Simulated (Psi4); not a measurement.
**SiCl2 (SMILES Cl[Si]Cl): HF/aug-pcseg-2**

What is the vertical electron affinity of SiCl2 at HF/aug-pcseg-2? 

The results are computed with Psi4 1.11.

5 further runs of the same task are left out: 1 that didn't finish, 4 set aside as unsound or not needed.

**Experimental background.**

Dichlorosilylene is a bent triatomic molecule with a singlet ground state, ¹A₁. The properties below are for the gas and are quoted from reference works.

Spectroscopy gives a ground-state Si–Cl bond length r₀ of 2.068 Å and a Cl–Si–Cl angle of 101.5° [4]. The r₀ length includes zero-point motion and should exceed the equilibrium length of a static calculation by a few thousandths of an ångström. The symmetric stretch ν₁ lies at 521.6 cm⁻¹ and the bend ν₂ at 200.6 cm⁻¹ [4].

The origin T₀₀ of the transition from the ground state to the excited ¹B₁ state is at 30013.5 cm⁻¹ [4], about 3.7 eV. In the excited state the bond shortens to 2.032 Å and the angle opens to 123.4° [4]. Because the angle changes by 21.9°, a vertical excitation energy calculated at the ground-state geometry lies above T₀₀; the closer counterpart is the energy difference between the two relaxed states, corrected for their zero-point energies. Laser-induced fluorescence detects the molecule in silicon chloride or chlorine plasmas with excitation at 320 nm [5]. That photon energy is about 0.15 eV above the origin, so the wavelength does not mark the origin itself.

For the standard enthalpy of formation of the gas, one compilation lists −171 ± 3 kJ/mol from mass spectrometry, −167 kJ/mol from tensimetric work and −163 ± 2 kJ/mol from flow, static and equilibrium measurements [1]. Other compiled values are −169 ± 3 kJ/mol at 298 K [3] and −165.64 kJ/mol [2]. These values span 8 kJ/mol, and the stated error ranges of the two extremes do not overlap. They can expose a gross error in a calculated enthalpy but are not a fine test.

Sources

[1] a printed reference work, on structures and heats of formation of silylenes
[2] a printed reference work, on thermochemical and exergy tables of inorganic chemicals
[3] a printed reference work, on enthalpies of formation of free radicals
[4] a printed reference work, on spectroscopy of triatomic heavy carbene analogs
[5] a printed reference work, on laser-induced fluorescence detection of plasma species

The runs below aren't set against these values.

**1. The structure to begin with**

SiCl2 has 3 atoms, charge 0, and is taken as a singlet. SMILES: `Cl[Si]Cl`. The shape is that of a GFN2-xTB optimisation.

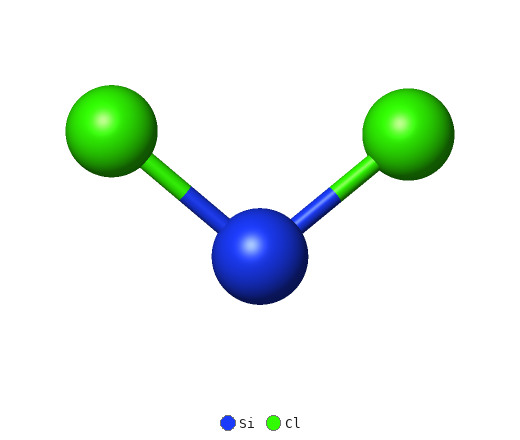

Viewed from a chosen angle; silicon blue, chlorine green.

**2. Energy and one-electron properties at HF/aug-pcseg-2**

Input file input.dat:

```
memory 1.6 GB

molecule geom {
  0 1
  Si     0.00971319    -0.01313360    -1.64281451
  Cl     2.98884753    -0.03579141     0.83918958
  Cl    -2.99856072     0.04892501     0.80364383
  units bohr
}

set basis aug-pcseg-2
set scf_type pk

result, w = energy('hf', return_wfn=True)
oeprop(w, 'MULTIPOLE(3)', 'MULLIKEN_CHARGES', 'DIPOLE', 'MAYER_INDICES', 'ESP_AT_NUCLEI', title='HF')
```

Launch:

```bash
$ psi4 input.dat output.dat -n 1
```

output.dat:

```text
[...]
  Running in cs symmetry.
[...]
  Nuclear repulsion =  171.011978773810739
[...]
  Multiplicity = 1
[...]
  Nalpha       = 24
  Nbeta        = 24
[...]
    Number of basis functions: 150
[...]
   @RHF iter   1: -1208.01541336060495   -3.92460e-01   1.89613e-03 DIIS/ADIIS
[...]
   @RHF iter   8: -1208.03740175891244   -2.81448e-08   2.93198e-07 DIIS
[...]
    Orbital Energies [Eh]
    ---------------------
    Doubly Occupied:
       1Ap  -104.796412     2Ap  -104.796383     3Ap   -68.816829
       4Ap   -10.560477     5Ap   -10.560444     6Ap    -8.028515
       7Ap    -8.028483     1App   -8.027716     2App   -8.027684
       8Ap    -8.027467     9Ap    -8.027435    10Ap    -6.201212
      11Ap    -4.303849     3App   -4.303523    12Ap    -4.302569
      13Ap    -1.130945    14Ap    -1.097407    15Ap    -0.675827
      16Ap    -0.556129    17Ap    -0.524881     4App   -0.511620
       5App   -0.477284    18Ap    -0.461210    19Ap    -0.371933
[...]
  @RHF Final Energy: -1208.03740175891244
   => Energetics <=
    Nuclear Repulsion Energy =            171.0119787738107391
    One-Electron Energy =               -2012.8662906948552518
    Two-Electron Energy =                 633.8169101621322170
    Total Energy =                      -1208.0374017589122104
[...]
 Multipole Moments:
 ------------------------------------------------------------------------------------
     Multipole            Electronic (a.u.)      Nuclear  (a.u.)        Total (a.u.)
 ------------------------------------------------------------------------------------
 L = 1.  Multiply by 2.5417464519 to convert [e a0] to [Debye]
 Dipole X            :          0.0018449           -0.0042327           -0.0023878
 Dipole Y            :          0.3744026           -0.7024966           -0.3280939
 Dipole Z            :          0.0000000            0.0000000            0.0000000
 Magnitude           :                                                    0.3281026
[...]
  Mulliken Charges: (a.u.)
   Center  Symbol    Alpha    Beta     Spin     Total
       1    SI     6.42085  6.42085  0.00000  1.15830
       2    CL     8.78954  8.78954  0.00000 -0.57909
       3    CL     8.78961  8.78961  0.00000 -0.57921
   Total alpha = 24.00000, Total beta = 24.00000, Total charge = -0.00000
  Mayer Bond Indices:
[...]
```

Run time: 7.2 s. Hardware: 1 thread of AMD EPYC 9R45 (Zen 5), shared host; peak memory 1.2 GiB.

Atomic charges (e):

```
atom  Mulliken
 Si1    +1.158
 Cl2    -0.579
 Cl3    -0.579
```

**3. The doublet anion**

Input file calc.inp:

```
memory 1600 MB

molecule m {
  -1 2
  Si     0.005140    -0.006950    -0.869340
  Cl     1.581630    -0.018940     0.444080
  Cl    -1.586770     0.025890     0.425270
  units angstrom
}

set {
  basis aug-pcseg-2
  reference uhf
  scf_type pk
}

e_tot, wfn = energy('hf', return_wfn=True)
oeprop(wfn, 'MULTIPOLE(3)', 'MULLIKEN_CHARGES', 'DIPOLE', 'MAYER_INDICES', 'ESP_AT_NUCLEI', title='HF')
```

Launch:

```bash
$ psi4 calc.inp calc.out -n 1
```

calc.out:

```text
[...]
  Running in cs symmetry.
[...]
  Nuclear repulsion =  171.011978684548467
[...]
  Multiplicity = 2
[...]
  Nalpha       = 25
  Nbeta        = 24
[...]
    Number of basis functions: 150
[...]
   @UHF iter   1: -1208.01082540357629   -3.87874e-01   2.29794e-03 ADIIS/DIIS
[...]
   @UHF iter  10: -1208.05614831315097   -6.84963e-08   5.43442e-07 DIIS
[...]
   @S^2 Observed:                7.874566085E-01
[...]
    Orbital Energies [Eh]
    ---------------------
    Alpha Occupied:
       1Ap  -104.587215     2Ap  -104.587195     3Ap   -68.542371
       4Ap   -10.352482     5Ap   -10.352459     1App   -7.820842
       2App   -7.820819     6Ap    -7.820584     7Ap    -7.820561
       8Ap    -7.819596     9Ap    -7.819574    10Ap    -5.932630
       3App   -4.043815    11Ap    -4.036042    12Ap    -4.033705
      13Ap    -0.927144    14Ap    -0.895738    15Ap    -0.477223
      16Ap    -0.351810     4App   -0.325862    17Ap    -0.322803
       5App   -0.289903    18Ap    -0.263018    19Ap    -0.164563
       6App   -0.050355
    Alpha Virtual:
[...]
  @UHF Final Energy: -1208.05614831315097
   => Energetics <=
    Nuclear Repulsion Energy =            171.0119786845484668
    One-Electron Energy =               -2023.4422172487334137
    Two-Electron Energy =                 644.3740902510338628
    Total Energy =                      -1208.0561483131509704
  UHF NO Occupations:
  HONO-2 :    5App 1.9993901
  HONO-1 :   19 Ap 1.9821802
[...]
 Multipole Moments:
 ------------------------------------------------------------------------------------
     Multipole            Electronic (a.u.)      Nuclear  (a.u.)        Total (a.u.)
 ------------------------------------------------------------------------------------
 L = 1.  Multiply by 2.5417464519 to convert [e a0] to [Debye]
 Dipole X            :          0.0093593           -0.0042327            0.0051266
 Dipole Y            :          1.6233402           -0.7024966            0.9208436
 Dipole Z            :          0.0000000            0.0000000            0.0000000
 Magnitude           :                                                    0.9208579
[...]
  Mulliken Charges: (a.u.)
   Center  Symbol    Alpha    Beta     Spin     Total
       1    SI     7.48911  6.29187  1.19724  0.21902
       2    CL     8.75541  8.85403 -0.09862 -0.60944
       3    CL     8.75548  8.85410 -0.09862 -0.60957
   Total alpha = 25.00000, Total beta = 24.00000, Total charge = -1.00000
  Mayer Bond Indices:
  Total Bond Index:
  Irrep: 1 Size: 3 x 3
[...]
```

It took 8.7 s on 1 thread of AMD EPYC 9R45 (Zen 5), shared host; peak memory 1.2 GiB.

Atomic charges (e):

```
atom  Mulliken
 Si1    +0.219
 Cl2    -0.609
 Cl3    -0.610
```

**4. What came out**

Level: HF/aug-pcseg-2.

```
                                         quantity           value
                      singlet SiCl2: total energy  -1208.03740 Eh
                     singlet SiCl2: dipole moment          0.83 D
                       singlet SiCl2: HOMO energy       -10.12 eV
                       singlet SiCl2: LUMO energy         0.21 eV
                     singlet SiCl2: HOMO–LUMO gap        10.33 eV
                      doublet anion: total energy  -1208.05615 Eh
doublet anion: HOMO energy (highest over α and β)        -1.37 eV
 doublet anion: LUMO energy (lowest over α and β)         3.92 eV
                              doublet anion: ⟨S²⟩           0.787
vertical electron affinity (to the doublet anion)        0.510 eV
```

**Reading.** At fixed nuclei the extra electron is bound by 0.51 eV (11.8 kcal/mol). Mulliken charges (doublet anion) run from -0.61 on Cl3 to +0.22 on Si1; in a basis this large or diffuse they mean little.
